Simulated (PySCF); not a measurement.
# GaCl (SMILES [Cl][Ga]): PBE0/STO-6G

What is the energy change on altering one bond length of GaCl at PBE0/STO-6G? The job is set up through a Python script.

Program for the calculation: PySCF 2.14.0.

46 further runs of the same task are left out: 26 that didn't finish, 20 set aside as unsound or not needed.

**What is known from experiment.**

Q: How long is the bond?
A: Electronic spectroscopy of the gaseous diatomic gives an equilibrium length r_e of 2.2017 Å for ⁶⁹Ga³⁵Cl in its ¹Σ ground state, as compiled in a reference work [1].

Q: What is the vibrational frequency?
A: The compiled harmonic wavenumber ω_e is 365.3 cm⁻¹ for the same isotopologue and state, also from electronic spectroscopy [1]. It is the harmonic constant, not the observed fundamental.

Q: How strong is the bond?
A: The compiled dissociation energy D₀ of ⁶⁹Ga³⁵Cl is 475 kJ/mol [1]. An older compilation gives 4.9 eV [2], which is the same within rounding. A well depth calculated without spin-orbit coupling should lie above D₀ by roughly 12 kJ/mol, about 2 from zero-point energy and 10 from the spin-orbit lowering of the separated atoms.

Q: Where does the molecule absorb in the ultraviolet?
A: Molecular absorption spectrometry of the gas uses a band at 248.2 nm [2].

Q: What are the nuclear quadrupole couplings?
A: For gallium, a compiled microwave value of e²Qq is −84.7 MHz [3]; a second compilation lists the same magnitude, without the sign, for ⁶⁹Ga [4]. It is an old value and outdated: later work gives a larger magnitude, roughly 92 MHz. For chlorine, the compiled microwave value is −20 MHz [3], also old and doubtful, since later work gives a smaller magnitude.

Sources

[1] a printed reference work, on Group 13 diatomic hydrides and halides
[2] a printed reference work, on molecular absorption spectrometry of diatomic metal halides
[3] a printed reference work, on nuclear quadrupole coupling in group III compounds
[4] a printed reference work, on nuclear quadrupole resonance data for metal compounds

The runs below aren't set against these values.

## (1) Starting point

The species is GaCl (2 atoms), meant as a singlet with charge 0. SMILES: `[Cl][Ga]`. The shape comes from GFN2-xTB, which is rough for such elements, and wasn't checked as a minimum.

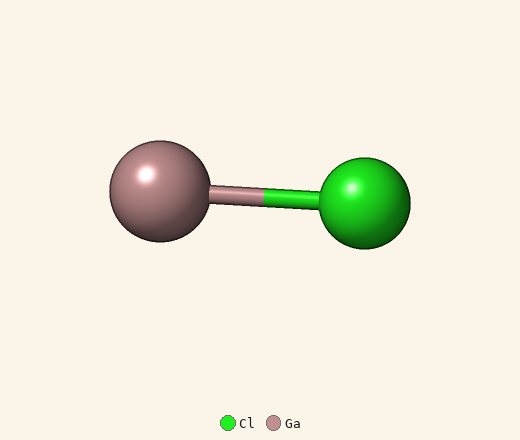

The structure, seen from a chosen angle (chlorine green, gallium pink).

## (2) The energy at PBE0/STO-6G

File input.py:

```python
from pyscf import gto, dft

molecule = gto.M(
    atom='Cl 0.000000 0.000000 0.000000; Ga 0.000000 0.000000 2.168600',
    charge=0,
    max_memory=1860,
    verbose=3,
    basis='sto-6g',
)

ks = dft.RKS(molecule)
ks.xc = 'pbe0'
ks.conv_tol = 1e-10
ks.grids.level = 5
ks.kernel()
if not ks.converged:
    ks = ks.newton().run(ks.mo_coeff, ks.mo_occ)

etot = ks.e_tot
print('E(%s) = %.9f' % ('PBE0', etot))
```

Launch:

```bash
$ OMP_NUM_THREADS=1 python input.py
```

Log:

```text
converged SCF energy = -2372.27509047686
E(PBE0) = -2372.275090477
```

Run time: 7.2 s. Hardware: 1 thread of Arm Neoverse V1, shared host; peak memory 0.21 GiB.

## (3) The distorted shape at the same level

File calc.py:

```python
from pyscf import gto, dft

mol = gto.Mole()
mol.atom = '''
Cl     0.000000     0.000000    -0.819574
Ga     0.000000     0.000000     4.098060
'''
mol.charge = 0
mol.unit = 'bohr'
mol.spin = 0
mol.max_memory = 1860
mol.basis = 'sto-6g'
mol.verbose = 3
mol.build()

ks = dft.RKS(mol)
ks.xc = 'pbe0'
ks.conv_tol = 1e-10
ks.grids.level = 5
ks.kernel()
if not ks.converged:
    ks = ks.newton().run(ks.mo_coeff, ks.mo_occ)

etot = ks.e_tot
print('Final energy', etot)
```

Launch:

```bash
$ OMP_NUM_THREADS=1 python calc.py
```

Log:

```text
converged SCF energy = -2372.22259196261
Final energy -2372.222591962608
```

It took 8.4 s on 1 thread of Arm Neoverse V1, shared host; peak memory 0.21 GiB.

## (4) Results

At PBE0/STO-6G:

| quantity | value |
| --- | --- |
| first shape: total energy | -2372.27509 Eh |
| first shape: dipole moment | 0.94 D |
| first shape: HOMO energy | -2.85 eV |
| first shape: LUMO energy | -0.28 eV |
| first shape: HOMO–LUMO gap | 2.58 eV |
| distorted shape: total energy | -2372.22259 Eh |
| distorted shape: dipole moment | 3.07 D |
| distorted shape: HOMO energy | -3.48 eV |
| distorted shape: LUMO energy | -1.02 eV |
| distorted shape: HOMO–LUMO gap | 2.46 eV |
| energy change with the Cl1–Ga2 bond stretched from 2.169 to 2.602 Å | 1.429 eV |

What this shows: With the Cl1–Ga2 bond stretched from 2.169 to 2.602 Å the energy rises by 1.43 eV (33 kcal/mol). The first shape isn't relaxed at this level, so the change isn't measured from a minimum. The minimal basis adds a large error of its own.
